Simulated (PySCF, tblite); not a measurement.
# C4H8: changes of charge

Aim: compute the changes of charge of C4H8 (`C/C=C/C`).

Programs: tblite 0.8.0 and PySCF 2.14.0, with routines of our own; each step states its level. All values are computed. Atoms count from 0.

**What was measured.**

From a printed reference work, data compilation, for the gas of C4H8: ionisation energy 9.11 eV (vertical).

How close the calculation comes is told below.

## 1. The system as given

12 atoms, charge 0, multiplicity 1; geometry from: start built from the parent or by distance geometry.

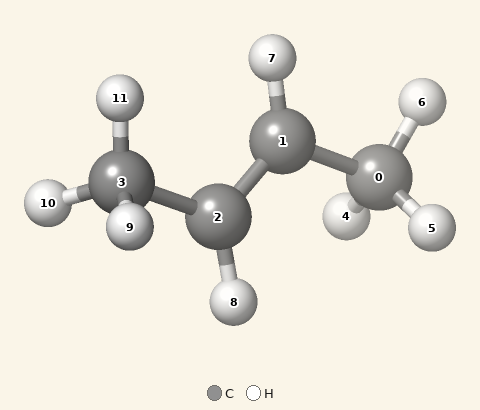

The starting geometry (carbon grey, hydrogen white).

## 2. Geometry optimisation with GFN2-xTB

Job settings and geometry (Å):

```
{"job": {"kind": "relax", "xc": "GFN2-xTB", "basis": "xTB"}, "charge": 0, "multiplicity": 1}
C      1.938200     0.139900    -0.063400
C      0.450000     0.271800    -0.428500
C     -0.443800    -0.276300     0.405100
C     -1.933900    -0.154100     0.062200
H      2.156100    -0.926200    -0.100900
H      2.141000     0.610000     0.905000
H      2.475300     0.714200    -0.859400
H      0.217000     0.796600    -1.315400
H     -0.142400    -0.799700     1.320700
H     -2.400900     0.303700     0.974800
H     -2.332100    -1.162000    -0.169800
H     -2.122100     0.480800    -0.782500
```

On the command line:

```
OMP_NUM_THREADS=1 python redox_run.py task.json out
```

The driver reads the jobs from task.json and runs them one after another.

The log of the run:

```text
step      E/eV     max force
  0    -342.85910    2.767
  1    -343.01853    1.161
  2    -343.06448    0.845
  3    -343.10454    0.457
  4    -343.11821    0.266
  5    -343.12631    0.264
  6    -343.13704    0.209
  7    -343.13955    0.121
  8    -343.14062    0.121
  9    -343.14156    0.107
 10    -343.14273    0.115
 11    -343.14348    0.081
 12    -343.14384    0.048
 13    -343.14403    0.039
 14    -343.14423    0.042
 15    -343.14438    0.030
 16    -343.14447    0.026
 17    -343.14454    0.022
 18    -343.14461    0.026
 19    -343.14465    0.018
 20    -343.14468    0.012
 21    -343.14469    0.012
 22    -343.14472    0.021
 23    -343.14475    0.026
 24    -343.14479    0.023
 25    -343.14483    0.017
 26    -343.14487    0.020
 27    -343.14494    0.033
 28    -343.14502    0.043
 29    -343.14512    0.036
 30    -343.14520    0.023
 31    -343.14528    0.024
 32    -343.14537    0.038
 33    -343.14549    0.048
 34    -343.14559    0.035
 35    -343.14564    0.016
 36    -343.14567    0.013
 37    -343.14569    0.017
 38    -343.14570    0.016
 39    -343.14572    0.013
 40    -343.14573    0.013
 41    -343.14575    0.019
 42    -343.14579    0.026
 43    -343.14584    0.026
 44    -343.14589    0.018
 45    -343.14593    0.017
 46    -343.14598    0.021
 47    -343.14603    0.026
 48    -343.14607    0.019
 49    -343.14609    0.012
 50    -343.14610    0.011
 51    -343.14611    0.013
 52    -343.14613    0.016
 53    -343.14615    0.015
 54    -343.14618    0.020
 55    -343.14623    0.026
 56    -343.14633    0.041
 57    -343.14655    0.075
 58    -343.14694    0.118
 59    -343.14791    0.157
 60    -343.15070    0.243
 61    -343.15112    0.283
 62    -343.14616    0.632
 63    -343.15809    0.190
 64    -343.16047    0.244
 65    -343.16686    0.123
 66    -343.16402    0.557
 67    -343.17176    0.136
 68    -343.17372    0.134
 69    -343.17440    0.473
 70    -343.18046    0.146
 71    -343.18316    0.138
 72    -343.18809    0.365
 73    -343.19161    0.065
 74    -343.19312    0.084
 75    -343.19398    0.180
 76    -343.19520    0.103
 77    -343.19596    0.082
 78    -343.19770    0.118
 79    -343.19838    0.075
 80    -343.19896    0.054
 81    -343.19979    0.071
 82    -343.20011    0.056
 83    -343.20039    0.049
 84    -343.20055    0.024
 85    -343.20062    0.015
 86    -343.20065    0.011
 87    -343.20067    0.012
 88    -343.20069    0.012
 89    -343.20070    0.010
```

The steps of the relaxation: (not every step is listed)

```csv
step,energy from step 0 (eV),largest force (eV/Å)
0,0.0000,2.7669
1,-0.1594,1.1613
2,-0.2054,0.8445
3,-0.2454,0.4565
4,-0.2591,0.2657
5,-0.2672,0.2638
6,-0.2779,0.2092
7,-0.2804,0.1211
8,-0.2815,0.1210
15,-0.2853,0.0297
22,-0.2856,0.0206
29,-0.2860,0.0357
36,-0.2866,0.0130
43,-0.2867,0.0263
50,-0.2870,0.0108
57,-0.2874,0.0750
64,-0.3014,0.2443
71,-0.3241,0.1383
78,-0.3386,0.1181
84,-0.3415,0.0244
85,-0.3415,0.0151
86,-0.3415,0.0112
87,-0.3416,0.0118
88,-0.3416,0.0123
89,-0.3416,0.0097
```

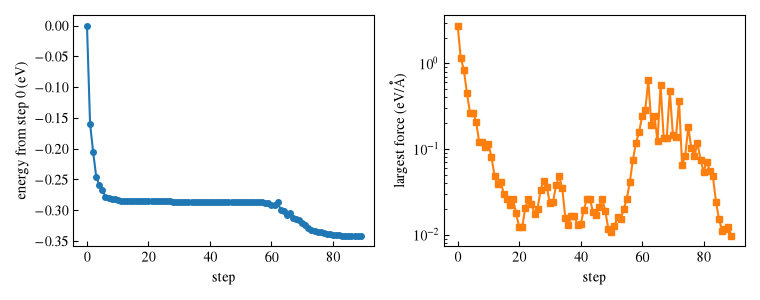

Energy and largest force along the relaxation.

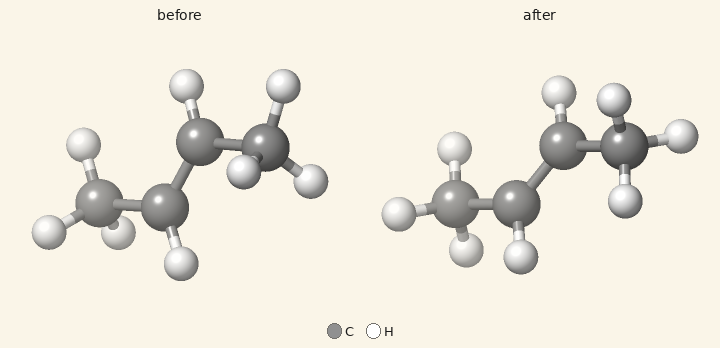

The geometry before (left) and after (right).

Distances of close pairs at the start and the end, largest changes first:

```csv
bond,before (Å),after (Å),change (Å)
C0–C1,1.538,1.493,-0.045
C2–C3,1.534,1.493,-0.041
C3–H9,1.123,1.090,-0.033
C0–H6,1.119,1.090,-0.029
C1–H7,1.057,1.083,+0.026
C3–H10,1.108,1.090,-0.018
C1–C2,1.339,1.322,-0.018
C3–H11,1.073,1.087,+0.014
```

The end geometry stands in the next job.

## 3. Harmonic vibrations with GFN2-xTB

Job settings and geometry (Å):

```
{"job": {"kind": "ir", "xc": "GFN2-xTB", "basis": "xTB"}, "charge": 0, "multiplicity": 1}
C      1.940358     0.129182    -0.103842
C      0.483609     0.152779    -0.429454
C     -0.483392    -0.149229     0.419719
C     -1.940370    -0.130336     0.095201
H      2.462483    -0.567157    -0.760112
H      2.104540    -0.171367     0.927974
H      2.378270     1.115622    -0.256116
H      0.239256     0.441804    -1.444097
H     -0.237264    -0.436029     1.434591
H     -2.465620     0.560393     0.754876
H     -2.372883    -1.119593     0.245105
H     -2.106591     0.172561    -0.935899
```

The log of the run:

```text
mode    cm-1     km/mol
  1     143.4      1.12
  2     182.1      0.00
  3     244.2      2.14
  4     279.3      1.07
  5     500.1      0.00
  6     708.3      0.00
  7     920.4      0.00
  8     987.8     16.69
  9    1006.5     21.79
 10    1015.8      0.00
 11    1060.7      0.81
 12    1124.4     23.17
 13    1150.0      0.00
 14    1281.9     17.35
 15    1297.4      0.01
 16    1402.4      0.00
 17    1405.9      5.11
 18    1480.5      6.77
 19    1481.0      0.78
 20    1486.9      0.00
 21    1491.8      8.06
 22    1750.6      0.00
 23    2992.9      1.79
 24    2994.4     67.53
 25    3009.2     70.26
 26    3009.4      2.90
 27    3035.7      9.61
 28    3038.9      1.18
 29    3047.1      0.07
 30    3058.7    173.88
ZPE 278.658  H(298)-E 295.954  G(298)-E 207.759 kJ/mol  S 295.81 J/(mol K)
```

Which atoms move in the most intense modes:

```csv
cm⁻¹,km/mol,atoms
988,16.7,"H11 16 %, H5 16 %, H8 13 %, H7 13 %"
1006,21.8,"H7 36 %, H8 36 %"
1124,23.2,"C1 23 %, C2 23 %, C0 17 %, C3 17 %"
1282,17.4,"H7 32 %, H8 29 %"
2994,67.5,"H4 32 %, H6 28 %, H10 16 %, H9 15 %"
3009,70.3,"H9 33 %, H10 33 %, H6 15 %, H4 14 %"
3036,9.6,"H11 70 %, H8 12 %"
3059,173.9,"H7 40 %, H8 37 %"
```

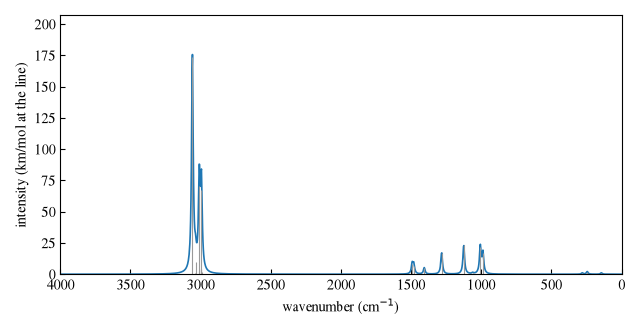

The infrared spectrum from these modes, unscaled. Lines are broadened to a width of 14 cm⁻¹ (Lorentzian).

## 4. Geometry optimisation at PBE0-D3(BJ)/ma-def2-SVP

Settings changed since step 3:

```diff
@@ -1,2 +1,2 @@
-{"job": {"kind": "ir", "xc": "GFN2-xTB", "basis": "xTB"}, "charge": 0, "multiplicity": 1}
+{"job": {"xc": "PBE0", "basis": "ma-def2-SVP", "d3": "d3bj", "grid": 1, "kind": "geom"}, "charge": 0, "multiplicity": 1}
 C      1.940358     0.129182    -0.103842
```

The log of the run:

```text
step   0  E = -156.91972400  max force = 0.018401
step   1  E = -156.92125929  max force = 0.002527
step   2  E = -156.92128310  max force = 0.000090
step   3  E = -156.92128287  max force = 0.000046
optimisation converged
```

It took 24 s on 1 thread of AMD EPYC, shared host.

Step by step:

```csv
step,energy from step 0 (eV),largest force component (eV/Å)
0,0.0000,0.9462
1,-0.0418,0.1299
2,-0.0424,0.0046
3,-0.0424,0.0024
```

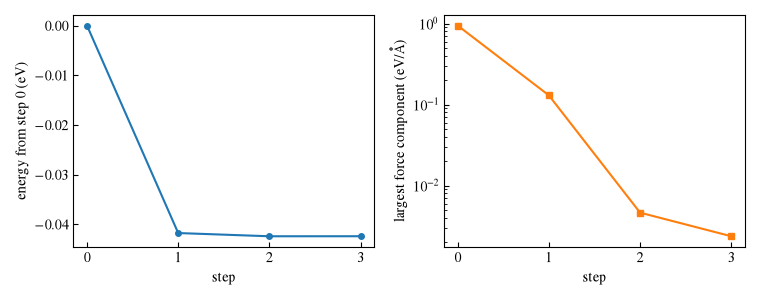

Energy and largest force along the relaxation.

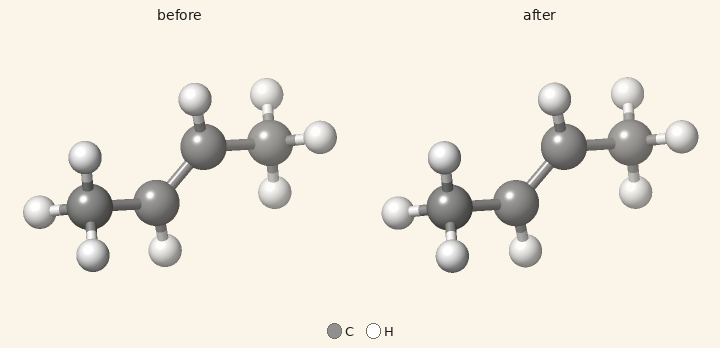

Before and after, at one scale.

Distances of close pairs at the start and the end, largest changes first:

```csv
bond,before (Å),after (Å),change (Å)
C1–H7,1.083,1.099,+0.016
C2–H8,1.083,1.099,+0.016
C1–C2,1.322,1.338,+0.016
C0–H5,1.087,1.100,+0.013
C0–H6,1.090,1.103,+0.013
C3–H10,1.090,1.103,+0.013
C0–H4,1.090,1.103,+0.013
C3–H9,1.090,1.103,+0.013
```

The next job starts from the end point, and lists it.

```csv
at the end point,value
point group (found at 0.08 Å tolerance),C2h
"rotational constants (GHz, main isotopes)","34.635, 3.722, 3.507"
dipole moment (D),0.00
```

## 5. Harmonic vibrations (C₄H₈): PBE0-D3(BJ)/ma-def2-SVP

Job settings and geometry (Å):

```
{"job": {"xc": "PBE0", "basis": "ma-def2-SVP", "d3": "d3bj", "grid": 2, "kind": "hessian"}, "charge": 0, "multiplicity": 1}
C      1.951706     0.120288    -0.108506
C      0.493769     0.150759    -0.429527
C     -0.493746    -0.150660     0.420858
C     -1.951662    -0.120523     0.099780
H      2.492462    -0.580855    -0.766236
H      2.130707    -0.185054     0.933327
H      2.415398     1.110028    -0.257204
H      0.225508     0.446413    -1.453515
H     -0.225462    -0.446367     1.444814
H     -2.492977     0.578999     0.758752
H     -2.414642    -1.110876     0.246640
H     -2.130813     0.186528    -0.941524
```

The log of the run:

```text
coarse grid: 9304 points
cycle   1  E = -156.8673987483  dE =  1.470e-01  |g| = 3.186e-01  |ddm| = 3.547e+00
cycle   2  E = -156.8660777673  dE =  1.321e-03  |g| = 3.350e-01  |ddm| = 7.429e-01
cycle   3  E = -156.8979019816  dE = -3.182e-02  |g| = 1.334e-02  |ddm| = 3.711e-01
cycle   4  E = -156.8979397988  dE = -3.782e-05  |g| = 6.587e-03  |ddm| = 2.669e-02
cycle   5  E = -156.8979499446  dE = -1.015e-05  |g| = 2.287e-03  |ddm| = 9.608e-03
cycle   6  E = -156.8979512454  dE = -1.301e-06  |g| = 9.928e-05  |ddm| = 2.356e-03
final grid: 87808 points
cycle   7  E = -156.9213080738  dE = -1.801e-05  |g| = 6.217e-03  |ddm| = 4.483e-02
cycle   8  E = -156.9213066560  dE =  1.418e-06  |g| = 6.639e-03  |ddm| = 1.301e-02
cycle   9  E = -156.9213189705  dE = -1.231e-05  |g| = 1.092e-04  |ddm| = 6.898e-03
cycle  10  E = -156.9213189729  dE = -2.440e-09  |g| = 5.864e-05  |ddm| = 2.885e-04
cycle  11  E = -156.9213189738  dE = -8.392e-10  |g| = 1.466e-05  |ddm| = 8.122e-05
cycle  12  E = -156.9213189738  dE = -5.616e-11  |g| = 1.967e-06  |ddm| = 2.040e-05
converged SCF energy = -156.9213189738

mode    cm-1
  1     174.3
  2     226.1
  3     247.8
  4     280.7
  5     503.3
  6     757.2
  7     881.4
  8     974.9
  9     993.7
 10    1049.2
 11    1057.9
 12    1108.4
 13    1166.5
 14    1307.5
 15    1313.3
 16    1392.3
 17    1395.0
 18    1449.3
 19    1449.8
 20    1456.4
 21    1465.5
 22    1775.8
 23    3041.3
 24    3041.3
 25    3117.0
 26    3117.5
 27    3139.3
 28    3141.0
 29    3154.7
 30    3157.8
ZPE 283.134  H(298)-E 300.065  G(298)-E 212.799 kJ/mol  S 292.69 J/(mol K)
```

It took 4.2 min on 1 thread of AMD EPYC, shared host; peak memory 1.6 GiB.

Zero-point energy 283.13 kJ/mol (xTB gave 278.66).

## 6. Single point (C₄H₈): PBE0-D3(BJ)/ma-def2-TZVP

Geometry: PBE0-D3(BJ)/ma-def2-SVP.

Settings changed since step 5:

```diff
@@ -1,2 +1,2 @@
-{"job": {"xc": "PBE0", "basis": "ma-def2-SVP", "d3": "d3bj", "grid": 2, "kind": "hessian"}, "charge": 0, "multiplicity": 1}
+{"job": {"kind": "sp", "xc": "PBE0", "basis": "ma-def2-TZVP", "d3": "d3bj", "grid": 2}, "charge": 0, "multiplicity": 1}
 C      1.951706     0.120288    -0.108506
```

The log of the run:

```text
coarse grid: 9304 points
cycle   1  E = -157.0587883849  dE =  1.689e-01  |g| = 3.686e-01  |ddm| = 2.406e+00
cycle   2  E = -157.0539782782  dE =  4.810e-03  |g| = 3.972e-01  |ddm| = 6.735e-01
cycle   3  E = -157.0964473431  dE = -4.247e-02  |g| = 1.754e-02  |ddm| = 3.467e-01
cycle   4  E = -157.0965016454  dE = -5.430e-05  |g| = 1.040e-02  |ddm| = 2.604e-02
cycle   5  E = -157.0965269265  dE = -2.528e-05  |g| = 2.585e-03  |ddm| = 8.946e-03
cycle   6  E = -157.0965284528  dE = -1.526e-06  |g| = 1.763e-04  |ddm| = 2.067e-03
final grid: 87808 points
cycle   7  E = -157.0854545289  dE = -4.474e-05  |g| = 6.559e-03  |ddm| = 1.588e-01
cycle   8  E = -157.0854526904  dE =  1.838e-06  |g| = 6.976e-03  |ddm| = 1.333e-02
cycle   9  E = -157.0854654063  dE = -1.272e-05  |g| = 1.885e-04  |ddm| = 5.484e-03
cycle  10  E = -157.0854654135  dE = -7.114e-09  |g| = 1.048e-04  |ddm| = 4.194e-04
cycle  11  E = -157.0854654161  dE = -2.615e-09  |g| = 2.327e-05  |ddm| = 1.040e-04
converged SCF energy = -157.0854654161
```

Run time: 11 s. Hardware: 1 thread of AMD EPYC, shared host; peak memory 0.62 GiB.

## 7. Single point (C₄H₈+ (doublet)): PBE0-D3(BJ)/ma-def2-TZVP

Geometry: PBE0-D3(BJ)/ma-def2-SVP, that of another charge or spin state.

Settings changed since step 6:

```diff
@@ -1,2 +1,2 @@
-{"job": {"kind": "sp", "xc": "PBE0", "basis": "ma-def2-TZVP", "d3": "d3bj", "grid": 2}, "charge": 0, "multiplicity": 1}
+{"job": {"kind": "sp", "xc": "PBE0", "basis": "ma-def2-TZVP", "d3": "d3bj", "grid": 2}, "charge": 1, "multiplicity": 2}
 C      1.951706     0.120288    -0.108506
```

The log of the run:

```text
final grid: 87808 points
cycle   1  E = -156.6883565668  dE =  1.850e-02  |g| = 3.434e-01  |ddm| = 5.546e-01
cycle   2  E = -156.6567189331  dE =  3.164e-02  |g| = 4.165e-01  |ddm| = 5.651e-01
cycle   3  E = -156.7538712830  dE = -9.715e-02  |g| = 2.091e-02  |ddm| = 3.221e-01
cycle   4  E = -156.7540515425  dE = -1.803e-04  |g| = 1.348e-02  |ddm| = 2.254e-02
cycle   5  E = -156.7541455254  dE = -9.398e-05  |g| = 1.854e-03  |ddm| = 1.132e-02
cycle   6  E = -156.7541502322  dE = -4.707e-06  |g| = 5.367e-04  |ddm| = 3.395e-03
cycle   7  E = -156.7541505771  dE = -3.449e-07  |g| = 1.026e-04  |ddm| = 1.016e-03
cycle   8  E = -156.7541505896  dE = -1.252e-08  |g| = 3.211e-05  |ddm| = 2.438e-04
cycle   9  E = -156.7541505904  dE = -7.885e-10  |g| = 5.840e-06  |ddm| = 5.217e-05
converged SCF energy = -156.7541505904
```

Run time: 20 s. Hardware: 1 thread of AMD EPYC, shared host; peak memory 0.63 GiB.

## 8. Relaxing the molecule with GFN2-xTB

This step treats C4H8+ (doublet), labelled `C[CH][CH+]C` (the label fixes atoms and charge, not where charge and spin sit).

Job settings and geometry (Å):

```
{"job": {"kind": "relax", "xc": "GFN2-xTB", "basis": "xTB"}, "charge": 1, "multiplicity": 2}
C      1.967900     0.114200    -0.113800
C      0.483000     0.159400    -0.452500
C     -0.476300    -0.158300     0.424000
C     -1.954200    -0.105900     0.079200
H      2.489200    -0.584700    -0.754900
H      2.119700    -0.186800     0.924500
H      2.415800     1.115900    -0.268200
H      0.237000     0.455400    -1.448500
H     -0.216500    -0.453200     1.443600
H     -2.502300     0.576300     0.764100
H     -2.421600    -1.114800     0.239800
H     -2.139300     0.179800    -0.941700
```

The log of the run:

```text
step      E/eV     max force
  0    -329.44548    3.542
  1    -329.62874    1.474
  2    -329.66472    0.406
  3    -329.68559    0.362
  4    -329.70293    0.480
  5    -329.71040    0.211
  6    -329.71368    0.118
  7    -329.71576    0.115
  8    -329.71647    0.070
  9    -329.71683    0.045
 10    -329.71713    0.038
 11    -329.71732    0.043
 12    -329.71740    0.020
 13    -329.71743    0.012
 14    -329.71744    0.011
 15    -329.71745    0.011
 16    -329.71746    0.006
```

Step by step:

```csv
step,energy from step 0 (eV),largest force (eV/Å)
0,0.0000,3.5419
1,-0.1833,1.4742
2,-0.2192,0.4062
3,-0.2401,0.3620
4,-0.2575,0.4797
5,-0.2649,0.2114
6,-0.2682,0.1175
7,-0.2703,0.1150
8,-0.2710,0.0705
9,-0.2714,0.0449
10,-0.2717,0.0379
11,-0.2718,0.0434
12,-0.2719,0.0195
13,-0.2720,0.0121
14,-0.2720,0.0109
15,-0.2720,0.0114
16,-0.2720,0.0064
```

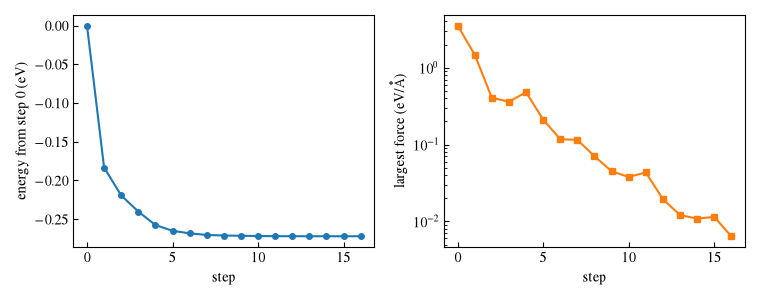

Energy and largest force along the relaxation.

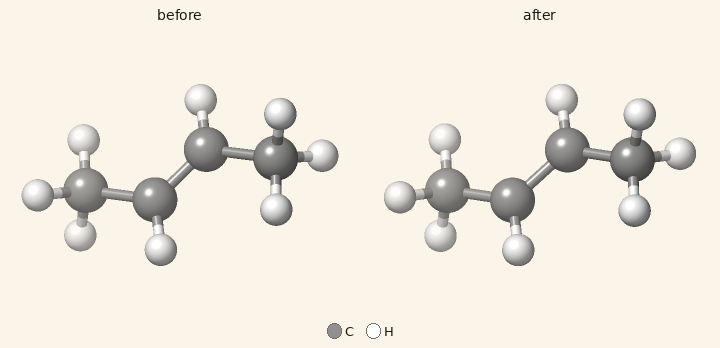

The geometry before (left) and after (right).

Close pairs (by a distance rule), those that changed most:

```csv
bond,before (Å),after (Å),change (Å)
C0–C1,1.524,1.445,-0.079
C2–C3,1.518,1.445,-0.073
C1–C2,1.338,1.383,+0.046
C3–H10,1.123,1.100,-0.023
C0–H4,1.082,1.100,+0.018
C1–H7,1.068,1.085,+0.017
C3–H9,1.111,1.100,-0.011
C3–H11,1.076,1.087,+0.011
```

The final coordinates are the input of the step that follows.

## 9. Infrared spectrum with GFN2-xTB

Job settings and geometry (Å):

```
{"job": {"kind": "ir", "xc": "GFN2-xTB", "basis": "xTB"}, "charge": 1, "multiplicity": 2}
C      1.915489     0.112063    -0.088047
C      0.515834     0.157587    -0.444509
C     -0.514797    -0.155355     0.423645
C     -1.915624    -0.112431     0.071307
H      2.461656    -0.545602    -0.780605
H      2.098962    -0.186490     0.940873
H      2.392184     1.080435    -0.299997
H      0.266333     0.457109    -1.457314
H     -0.263308    -0.453624     1.436386
H     -2.462187     0.536044     0.772319
H     -2.387345    -1.085117     0.276358
H     -2.104551     0.192690    -0.954811
```

The log of the run:

```text
mode    cm-1     km/mol
  1     126.9      6.07
  2     149.7     38.50
  3     180.2      0.16
  4     283.4      5.62
  5     495.6      0.00
  6     728.1      0.02
  7     746.7     27.66
  8     831.1     69.12
  9     901.4      0.00
 10     920.1      0.00
 11     967.0     61.31
 12    1184.0      0.01
 13    1203.3    107.21
 14    1241.6    128.93
 15    1252.3      0.45
 16    1265.3    713.42
 17    1292.0      0.02
 18    1293.1      0.02
 19    1308.6     76.93
 20    1402.9      0.00
 21    1431.3     43.29
 22    1546.0      0.00
 23    2854.3     45.22
 24    2856.5     54.98
 25    2913.7    242.28
 26    2921.3      4.99
 27    3032.3      0.01
 28    3042.8      8.43
 29    3060.8      0.05
 30    3063.7      2.15
ZPE 266.145  H(298)-E 284.276  G(298)-E 192.604 kJ/mol  S 307.47 J/(mol K)
```

Which atoms move in the most intense modes:

```csv
cm⁻¹,km/mol,atoms
831,69.1,"H7 11 %, H8 11 %"
967,61.3,"H11 13 %, H5 13 %, H7 11 %, H8 11 %"
1203,107.2,"C2 20 %, C1 19 %, C0 15 %, C3 15 %"
1242,128.9,"H7 31 %, H8 25 %"
1265,713.4,"H6 22 %, H4 22 %, H10 22 %, H9 22 %"
1309,76.9,"H11 29 %, H5 28 %"
2856,55.0,"H4 49 %, H6 44 %"
2914,242.3,"H10 30 %, H9 30 %, H6 18 %, H4 16 %"
```

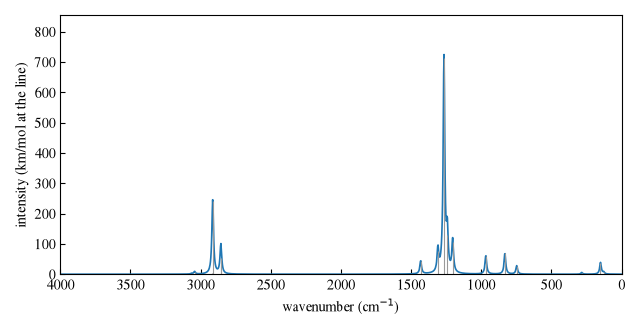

The infrared spectrum from these modes, unscaled. Lines are broadened to a width of 14 cm⁻¹ (Lorentzian).

(Part 1 of 2 ends here.)
